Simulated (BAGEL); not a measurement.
# HF/STO-3G (density fitting with qzvpp-jkfit) run of SiF4 (silicon tetrafluoride)

What is the energy change on altering one bond length of SiF4 (silicon tetrafluoride) at HF/STO-3G (density fitting with qzvpp-jkfit)? 

The calculation is run with BAGEL 1.2.2.

2 further runs of the same task are left out: 1 that didn't finish, 1 set aside as unsound or not needed. Runs told in other sessions of the task aren't counted.

**Experimental background.**

The values below come from reference works and describe gaseous, tetrahedral SiF₄. The standard enthalpy of formation from the elements is −1615.0 ± 0.8 kJ/mol [1], and a second compilation gives −1614.95 ± 0.85 kJ/mol at 298.15 K [3], which is the same figure before rounding. An older value of −370 kcal/mol at 298.15 K [2] is less negative by some 16 kcal/mol, far outside those uncertainties, and is best set aside. For the Si–F bond length, 155.5 pm [7] stands beside an average of 1.561 ± 0.003 Å [8]. The usual value is close to 1.55 Å, which favours the shorter length and makes the longer one doubtful at the level of its stated uncertainty. The symmetric stretch ν₁ (A₁) is put at 800.8 cm⁻¹ [5] and 800 cm⁻¹ [6], and the antisymmetric stretch ν₃ (F₂) at 1029.6 [5], 1031 [4] and 1031.8 cm⁻¹ [6]. Of the bends, ν₂ (E) is given as 264.2 [5] and 268 cm⁻¹ [6], and ν₄ (F₂) as 388.7 [5], 389.4 [6] and 391 cm⁻¹ [4]. The widest disagreement among these frequencies is thus the 4 cm⁻¹ in ν₂, a mode that is forbidden in the infrared.

Photoelectron spectroscopy of the gas gives a Si 2p binding energy of 111.5 eV [9]. In soft X-ray absorption, Rydberg series converge to limits at 110.8 and 111.4 eV [11]; their separation of 0.6 eV matches the familiar spin–orbit splitting of Si 2p, so that they probably mark the 2p₃/₂ and 2p₁/₂ thresholds. Whether the photoelectron value is read as the 2p₃/₂ line or as the statistically weighted mean of the doublet, it lies about half an electronvolt or more above the corresponding energy from the series limits. It is the better guide to the absolute energy, because a series limit depends on the assignment and extrapolation of the series, whereas the splitting is less affected. The average dipole polarizability of the ground state is 5.45 × 10⁻²⁴ cm³ [10]. This is well above the purely electronic polarizability, roughly 3.3 × 10⁻²⁴ cm³, and the excess probably reflects the vibrational contribution of the strongly polar F₂ modes. A calculation with fixed nuclei omits that contribution and would fall far below the tabulated value.

Sources

[1] a printed reference work, on standard thermodynamic data of inorganic substances
[2] a printed reference work, on heats and free energies of formation of inorganic compounds
[3] a printed reference work, on standard thermochemical values of elements and compounds
[4] a printed reference work, on vibrational frequencies and rotational constants of small molecules
[5] a printed reference work, on vibrational frequencies of tetrahedral halogeno compounds
[6] a printed reference work, on vibrational frequencies of small polyatomic molecules
[7] a printed reference work, on bonding and geometry of period 3 fluorides
[8] a printed reference work, on bond lengths and angles of inorganic molecules
[9] a printed reference work, on core-level binding energies from photoelectron spectroscopy
[10] a printed reference work, on average electric dipole polarizabilities of molecules
[11] a printed reference work, on synchrotron absorption and photoionization spectroscopy of molecules

This is context; the session makes no direct comparison.

### Step 1. Starting point

SiF4: 5 atoms, total charge 0, spin state singlet. SMILES: `F[Si](F)(F)F`. Geometry: relaxed at GFN2-xTB.

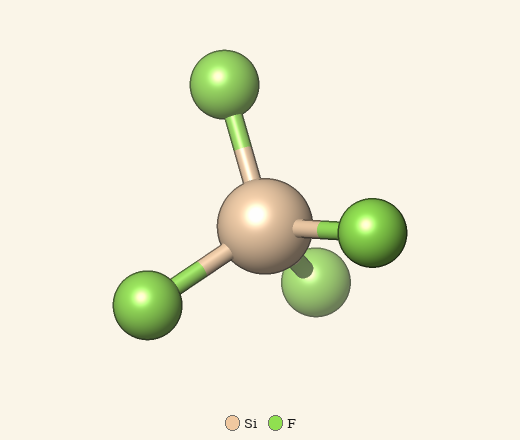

Viewed from a chosen angle; silicon light orange, fluorine green.

### Step 2. The energy at HF/STO-3G (density fitting with qzvpp-jkfit)

The input, hf.json:

```json
{ "bagel": [

{
  "title": "molecule",
  "basis": "sto-3g",
  "df_basis": "qzvpp-jkfit",
  "angstrom": "true",
  "geometry": [
    { "atom": "Si", "xyz": [      -0.000700,       0.000340,      -0.000360 ] },
    { "atom": "F", "xyz": [       0.012160,      -0.018360,       1.565530 ] },
    { "atom": "F", "xyz": [       1.473030,       0.010450,      -0.529820 ] },
    { "atom": "F", "xyz": [      -0.745860,       1.282160,      -0.504010 ] },
    { "atom": "F", "xyz": [      -0.738620,      -1.274590,      -0.531350 ] }
  ]
},

{
  "title": "hf"
},

{
  "title": "print",
  "file": "orbitals.molden",
  "orbitals": "true"
}

]}
```

The run is started by

```
$ BAGEL_NUM_THREADS=1 BAGEL hf.json > hf.out
```

The log of the run:

```text
* using 1 threads per process

  ===============================================================
  ===============================================================

  *** Geometry ***

  { "atom" : "Si", "xyz" : [     -0.001323,      0.000643,     -0.000680 ] },
  { "atom" : "F", "xyz" : [      0.022979,     -0.034695,      2.958423 ] },
  { "atom" : "F", "xyz" : [      2.783623,      0.019748,     -1.001215 ] },
  { "atom" : "F", "xyz" : [     -1.409471,      2.422931,     -0.952441 ] },
  { "atom" : "F", "xyz" : [     -1.395790,     -2.408626,     -1.004106 ] },

  Number of auxiliary basis functions:      436

  Since a DF basis is specified, we compute 2- and 3-index integrals:
    o Being stored without compression. Storage requirement is 0.003 GB

  Number of basis functions:       29
  Number of electrons      :       50

    * METHOD: MOLECULE                             0.11

  *** RHF ***

  === Nuclear Repulsion ===
   270.8876372071

      * DIIS with orbital gradients will be used.

  === RHF iteration (sto-3g) ===
      0       -677.71834791          0.01970969           0.02
      1       -677.84358581          0.00275044           0.02
      2       -677.84608395          0.00076510           0.02
      3       -677.84645904          0.00011738           0.02
      4       -677.84646772          0.00000966           0.02
      5       -677.84646775          0.00000042           0.02
      6       -677.84646775          0.00000003           0.02
      7       -677.84646775          0.00000001           0.02
    * SCF iteration converged.

    * Permanent dipole moment:
           (    0.003333,    -0.001629,     0.001681) a.u.

    * METHOD: HF                                   0.19

    * METHOD: PRINT                                0.00

  ===============================================================
```

Run time: 0.46 s. Hardware: 1 thread of Arm Neoverse V2, shared host; peak memory 0.084 GiB.

### Step 3. The distorted shape

The input, hf.json:

```json
{ "bagel" : [

{
  "title" : "molecule",
  "basis" : "sto-3g",
  "df_basis" : "qzvpp-jkfit",
  "angstrom" : true,
  "geometry" : [
    { "atom" : "Si", "xyz" : [      -0.221775,      -0.001177,       0.079065 ] },
    { "atom" : "F", "xyz" : [      -0.208915,      -0.019877,       1.644955 ] },
    { "atom" : "F", "xyz" : [       1.473030,       0.010450,      -0.529820 ] },
    { "atom" : "F", "xyz" : [      -0.966935,       1.280643,      -0.424585 ] },
    { "atom" : "F", "xyz" : [      -0.959695,      -1.276107,      -0.451925 ] }
  ]
},

{
  "title" : "hf"
},

{
  "title" : "print",
  "file" : "orbitals.molden",
  "orbitals" : true
}

]}
```

The run is started by

```
$ BAGEL_NUM_THREADS=1 BAGEL hf.json > hf.out
```

The log of the run:

```text
* using 1 threads per process

  ===============================================================
  ===============================================================

  *** Geometry ***

  { "atom" : "Si", "xyz" : [     -0.419094,     -0.002224,      0.149411 ] },
  { "atom" : "F", "xyz" : [     -0.394792,     -0.037562,      3.108514 ] },
  { "atom" : "F", "xyz" : [      2.783623,      0.019748,     -1.001215 ] },
  { "atom" : "F", "xyz" : [     -1.827242,      2.420065,     -0.802349 ] },
  { "atom" : "F", "xyz" : [     -1.813561,     -2.411493,     -0.854014 ] },

  Number of auxiliary basis functions:      436

  Since a DF basis is specified, we compute 2- and 3-index integrals:
    o Being stored without compression. Storage requirement is 0.003 GB

  Number of basis functions:       29
  Number of electrons      :       50

    * METHOD: MOLECULE                             0.11

  *** RHF ***

  === Nuclear Repulsion ===
   261.7674087953

      * DIIS with orbital gradients will be used.

  === RHF iteration (sto-3g) ===
      0       -677.65640972          0.02198683           0.02
      1       -677.81465841          0.00357602           0.02
      2       -677.81869110          0.00091171           0.02
      3       -677.81921815          0.00013420           0.02
      4       -677.81922819          0.00001992           0.02
      5       -677.81922838          0.00000398           0.02
      6       -677.81922839          0.00000102           0.02
      7       -677.81922839          0.00000020           0.02
      8       -677.81922839          0.00000004           0.02
      9       -677.81922839          0.00000001           0.02
     10       -677.81922839          0.00000000           0.02
    * SCF iteration converged.

    * Permanent dipole moment:
           (    0.141657,    -0.000630,    -0.048358) a.u.

    * METHOD: HF                                   0.25

    * METHOD: PRINT                                0.00

  ===============================================================
```

Wall time 0.52 s (1 thread of Arm Neoverse V2, shared host); peak memory 0.084 GiB.

### Step 4. Results

Level: HF/STO-3G (density fitting with qzvpp-jkfit).

| quantity | value |
| --- | --- |
| first shape: total energy | -677.84647 Eh |
| first shape: dipole moment | 0.01 D |
| first shape: HOMO energy | -12.01 eV |
| first shape: LUMO energy | 12.03 eV |
| first shape: HOMO–LUMO gap | 24.05 eV |
| distorted shape: total energy | -677.81923 Eh |
| distorted shape: dipole moment | 0.38 D |
| distorted shape: HOMO energy | -10.83 eV |
| distorted shape: LUMO energy | 9.96 eV |
| distorted shape: HOMO–LUMO gap | 20.79 eV |
| energy change with the Si1–F3 bond stretched from 1.566 to 1.801 Å | 0.741 eV |

With the Si1–F3 bond stretched from 1.566 to 1.801 Å the energy rises by 0.74 eV (17.1 kcal/mol). The first shape isn't relaxed at this level, so the change isn't measured from a minimum. The minimal basis adds a large error of its own.
